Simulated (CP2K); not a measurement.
**MgF2 (SMILES [F][Mg][F]): PBE0/TZV2P-MOLOPT-PBE0-GTH (core potential)**

What is the energy change on altering one bond length of MgF2 at PBE0/TZV2P-MOLOPT-PBE0-GTH (core potential)? 

Program for the calculation: CP2K 2026.2.

1 further run of the same task is left out (it didn't finish).

**Experimental background.**

All the values below are compiled ones from reference works, and they serve as general checks rather than fine tests.

The standard enthalpy of formation of the gas from the elements is given as −723.5 kJ/mol [1]. An older compiled value, −182.9 kcal/mol at 298.15 K [2], is about 40 kJ/mol more negative. The first is the better reference, since it lies close to the modern value of about −174 kcal/mol and the second does not.

The mean Mg–F bond energy is listed as 131.3 kcal/mol [5]. This is half the energy of separating the molecule into atoms, not the energy needed to remove the first fluorine. It is also an old figure, some 8 kcal/mol above what modern thermochemistry gives.

The Mg–F bond length is 177 pm in the isolated molecule [6], an older value from electron diffraction at high temperature. It is suited only to a check to within a few picometres, and thermal motion makes it longer than the calculated equilibrium distance.

Two sets of vibrational frequencies refer to molecules held in a matrix. One, listed for a linear molecule, has the symmetric stretch at 550, the bend at 249 and the antisymmetric stretch at 842 cm⁻¹ [3]. The other, listed for a bent molecule, has 477, 240 and 840 cm⁻¹ [4]. The bent geometry, the 477 cm⁻¹ assignment and the assignment of the bend have all been disputed, so the antisymmetric stretch is the most useful of the three for comparison. Anharmonicity and the interaction with the matrix both tend to place its observed band below the harmonic frequency calculated for the free molecule.

Sources

[1] a printed reference work, on thermodynamic data and electrode potentials of magnesium compounds
[2] a printed reference work, on thermodynamic tables of gaseous halides and elements
[3] a printed reference work, on vibrational frequencies of triatomic metal halide molecules
[4] a printed reference work, on vibrational frequencies of triatomic metal halides
[5] a printed reference work, on polar covalence and bond energies of gaseous halides
[6] a printed reference work, on bonding and geometry of period 3 fluorides

This is context; the session makes no direct comparison.

## 1. Starting point

MgF2: 3 atoms, total charge 0, spin state singlet. SMILES: `[F][Mg][F]`. Geometry: relaxed at PBE0-D4/def2-TZVP.

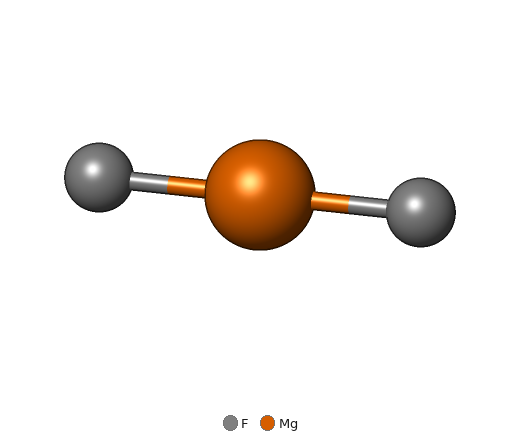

The structure, seen from a chosen angle (fluorine grey, magnesium orange).

## 2. A single-point energy at PBE0/TZV2P-MOLOPT-PBE0-GTH (core potential)

Contents of qs.inp:

```
&GLOBAL
 PROJECT qs
 RUN_TYPE ENERGY
 PRINT_LEVEL MEDIUM
&END GLOBAL

&FORCE_EVAL
 METHOD Quickstep
 &DFT
  BASIS_SET_FILE_NAME BASIS_MOLOPT_UZH
  BASIS_SET_FILE_NAME BASIS_ADMM_UZH
  POTENTIAL_FILE_NAME POTENTIAL_UZH
  &QS
   METHOD GPW
   EPS_DEFAULT 1.0E-10
  &END QS
  &MGRID
   CUTOFF 400
   REL_CUTOFF 50
   NGRIDS 4
  &END MGRID
  &POISSON
   PERIODIC NONE
   POISSON_SOLVER MULTIPOLE
  &END POISSON
  &SCF
   SCF_GUESS ATOMIC
   EPS_SCF 1.0E-06
   MAX_SCF 40
   &OT
    MINIMIZER DIIS
    PRECONDITIONER FULL_ALL
   &END OT
   &OUTER_SCF
    EPS_SCF 1.0E-06
    MAX_SCF 5
   &END OUTER_SCF
  &END SCF
  &XC
   &XC_FUNCTIONAL
    &PBE
     SCALE_X 0.75
     SCALE_C 1.0
    &END PBE
   &END XC_FUNCTIONAL
   &HF
    FRACTION 0.25
    &SCREENING
     EPS_SCHWARZ 1.0E-09
    &END SCREENING
    &MEMORY
     MAX_MEMORY 1050
    &END MEMORY
   &END HF
  &END XC
  &AUXILIARY_DENSITY_MATRIX_METHOD
   ADMM_TYPE ADMMS
   EXCH_CORRECTION_FUNC PBEX
  &END AUXILIARY_DENSITY_MATRIX_METHOD
  &PRINT
   &MOMENTS
    PERIODIC F
    REFERENCE COM
    MAX_MOMENT 1
   &END MOMENTS
   &MO_CUBES
    NLUMO 3
    NHOMO -1
    WRITE_CUBE F
   &END MO_CUBES
   &HIRSHFELD OFF
   &END HIRSHFELD
  &END PRINT
 &END DFT
 &SUBSYS
  &CELL
   ABC 12.2 10.9 10.8
   PERIODIC NONE
  &END CELL
  &COORD
   F     -1.414800     0.734800    -0.700800
   Mg    -0.003600    -0.021600    -0.004400
   F      1.407500    -0.778000     0.691900
  &END COORD
  &TOPOLOGY
   &CENTER_COORDINATES
   &END CENTER_COORDINATES
  &END TOPOLOGY
  &KIND F
   BASIS_SET ORB TZV2P-MOLOPT-PBE0-GTH-q7
   BASIS_SET AUX_FIT admm-tzp-q7
   POTENTIAL GTH-PBE0-q7
  &END KIND
  &KIND Mg
   BASIS_SET ORB TZV2P-MOLOPT-PBE0-GTH-q10
   BASIS_SET AUX_FIT admm-tzp-q10
   POTENTIAL GTH-PBE0-q10
  &END KIND
 &END SUBSYS
&END FORCE_EVAL
```

Launch:

```
OMP_NUM_THREADS=1 cp2k.psmp -i qs.inp > qs.out 2>&1
```

The log of the run:

```text
CP2K| version string:                                       CP2K version 2026.2
[...]
 GLOBAL| Method name                                                        CP2K
[...]
 GLOBAL| Run type                                                         ENERGY
[...]
 DFT| Spin restricted Kohn-Sham (RKS) calculation                            RKS
 DFT| Multiplicity                                                             1
[...]
 DFT| Charge                                                                   0
[...]
 FUNCTIONAL| PBE:
 QS| Method:                                                                 GPW
[...]
 QS| Density cutoff [a.u.]:                                                200.0
[...]
 QS| Relative density cutoff [a.u.]:                                        25.0
[...]
                             - Atoms:                                          3
[...]
                             - Spherical basis functions:                     76
[...]
 Number of electrons:                                                         24
[...]
     1 OT DIIS     0.15E+00    3.2     0.11019436      -110.8077226389 -1.11E+02
[...]
    13 OT DIIS     0.15E+00    2.8     0.00000026      -111.8683324988 -1.87E-10
  *** SCF run converged in    13 steps ***
[...]
  Overlap energy of the core charge distribution:               0.00000000000000
  Self energy of the core charge distribution:               -278.48311478137845
  Core Hamiltonian energy:                                     80.03892707201109
  Hartree energy:                                             104.57895176788085
  Exchange-correlation energy:                                -13.71206592973158
  Hartree-Fock Exchange energy:                                -4.29103062760631
  Total energy:                                              -111.86833249882439
[...]
                     Mulliken Population Analysis
 #  Atom  Element  Kind  Atomic population                           Net charge
       1     F        1          7.715910                             -0.715910
       2     Mg       2          8.568209                              1.431791
       3     F        1          7.715882                             -0.715882
 # Total charge                             24.000000                 -0.000000
[...]
  Dipole moment [Debye]
    X=  0.4088527E-03 Y= -0.2395961E-04 Z=  0.3347622E-03  Total=      0.0005290
[...]
 HOMO - LUMO gap [eV] :    8.539195
 ENERGY| Total FORCE_EVAL ( QS ) energy [hartree]           -111.868332498824387
[...]
```

Wall time 38 s (1 thread of Arm Neoverse V2, shared host); peak memory 1.3 GiB.

## 3. The distorted shape, same level

Contents of qs.inp:

```
&GLOBAL
  PROJECT_NAME qs
  RUN_TYPE ENERGY
  PRINT_LEVEL MEDIUM
&END GLOBAL
&FORCE_EVAL
  METHOD QUICKSTEP
  &DFT
    BASIS_SET_FILE_NAME BASIS_MOLOPT_UZH
    BASIS_SET_FILE_NAME BASIS_ADMM_UZH
    POTENTIAL_FILE_NAME POTENTIAL_UZH
    &QS
      METHOD GPW
      EPS_DEFAULT 1.0E-10
    &END QS
    &MGRID
      CUTOFF 400
      REL_CUTOFF 50
      NGRIDS 4
    &END MGRID
    &POISSON
      PERIODIC NONE
      POISSON_SOLVER MULTIPOLE
    &END POISSON
    &SCF
      SCF_GUESS ATOMIC
      EPS_SCF 1.0E-06
      MAX_SCF 100
      ADDED_MOS 5
      &DIAGONALIZATION
        ALGORITHM STANDARD
      &END DIAGONALIZATION
      &MIXING
        METHOD DIRECT_P_MIXING
        ALPHA 0.4
      &END MIXING
    &END SCF
    &XC
      &XC_FUNCTIONAL
        &PBE
          SCALE_X 0.75
          SCALE_C 1.0
        &END PBE
      &END XC_FUNCTIONAL
      &HF
        FRACTION 0.25
        &SCREENING
          EPS_SCHWARZ 1.0E-09
        &END SCREENING
        &MEMORY
          MAX_MEMORY 1050
        &END MEMORY
      &END HF
    &END XC
    &AUXILIARY_DENSITY_MATRIX_METHOD
      ADMM_TYPE ADMMS
      EXCH_CORRECTION_FUNC PBEX
    &END AUXILIARY_DENSITY_MATRIX_METHOD
    &PRINT
      &MOMENTS
        PERIODIC F
        REFERENCE COM
        MAX_MOMENT 1
      &END MOMENTS
      &MO ON
        ENERGIES T
        OCCUPATION_NUMBERS T
        NDIGITS 6
        &EACH
          QS_SCF 0
        &END EACH
        ADD_LAST NUMERIC
      &END MO
      &HIRSHFELD OFF
      &END HIRSHFELD
    &END PRINT
  &END DFT
  &SUBSYS
    &CELL
      ABC 13.4 11.5 11.3
      PERIODIC NONE
    &END CELL
    &COORD
      F     -2.543725     1.339901    -1.257903
      Mg    -0.003600    -0.021600    -0.004400
      F      1.407500    -0.778000     0.691900
    &END COORD
    &TOPOLOGY
      &CENTER_COORDINATES
      &END CENTER_COORDINATES
    &END TOPOLOGY
    &KIND F
      BASIS_SET ORB TZV2P-MOLOPT-PBE0-GTH-q7
      BASIS_SET AUX_FIT admm-tzp-q7
      POTENTIAL GTH-PBE0-q7
    &END KIND
    &KIND Mg
      BASIS_SET ORB TZV2P-MOLOPT-PBE0-GTH-q10
      BASIS_SET AUX_FIT admm-tzp-q10
      POTENTIAL GTH-PBE0-q10
    &END KIND
  &END SUBSYS
&END FORCE_EVAL
```

Launch:

```
OMP_NUM_THREADS=1 cp2k.psmp -i qs.inp > qs.out 2>&1
```

The log of the run:

```text
CP2K| version string:                                       CP2K version 2026.2
[...]
 GLOBAL| Method name                                                        CP2K
[...]
 GLOBAL| Run type                                                         ENERGY
[...]
 DFT| Spin restricted Kohn-Sham (RKS) calculation                            RKS
 DFT| Multiplicity                                                             1
[...]
 DFT| Charge                                                                   0
[...]
 FUNCTIONAL| PBE:
 QS| Method:                                                                 GPW
[...]
 QS| Density cutoff [a.u.]:                                                200.0
[...]
 QS| Relative density cutoff [a.u.]:                                        25.0
[...]
                             - Atoms:                                          3
[...]
                             - Spherical basis functions:                     76
[...]
 Number of electrons:                                                         24
[...]
     1 P_Mix/Diag. 0.40E+00    3.5     1.89161202      -110.2274193343 -1.10E+02
[...]
    19 DIIS/Diag.  0.22E-06    3.2     0.00000030      -111.7147941743 -4.69E-11
  *** SCF run converged in    19 steps ***
[...]
  Overlap energy of the core charge distribution:               0.00000000000000
  Self energy of the core charge distribution:               -278.48311478137845
  Core Hamiltonian energy:                                     79.60675965588310
  Hartree energy:                                             105.01411255296493
  Exchange-correlation energy:                                -13.60770373534297
  Hartree-Fock Exchange energy:                                -4.24484786640735
  Total energy:                                              -111.71479417428077
[...]
                     Mulliken Population Analysis
 #  Atom  Element  Kind  Atomic population                           Net charge
       1     F        1          7.687332                             -0.687332
       2     Mg       2          8.623965                              1.376035
       3     F        1          7.688703                             -0.688703
 # Total charge                             24.000000                 -0.000000
[...]
  Dipole moment [Debye]
    X=  0.4073990E+01 Y= -0.2190361E+01 Z=  0.2019142E+01  Total=      5.0469807
 ENERGY| Total FORCE_EVAL ( QS ) energy [hartree]           -111.714794174280769
[...]
```

Wall time 64 s (1 thread of Arm Neoverse V2, shared host); peak memory 1.4 GiB.

## 4. Outcome

At PBE0/TZV2P-MOLOPT-PBE0-GTH (core potential):

| quantity | value |
| --- | --- |
| first shape: total energy | -111.86833 Eh |
| first shape: dipole moment | 0.00 D |
| first shape: HOMO energy | -10.19 eV |
| first shape: LUMO energy | -1.65 eV |
| first shape: HOMO–LUMO gap | 8.54 eV |
| distorted shape: total energy | -111.71479 Eh |
| distorted shape: dipole moment | 5.05 D |
| distorted shape: HOMO energy | -7.33 eV |
| distorted shape: LUMO energy | -4.26 eV |
| distorted shape: HOMO–LUMO gap | 3.07 eV |
| energy change with the F1–Mg2 bond stretched from 1.746 to 3.143 Å | 4.178 eV |

In words: With the F1–Mg2 bond stretched from 1.746 to 3.143 Å the energy rises by 4.18 eV (96 kcal/mol).
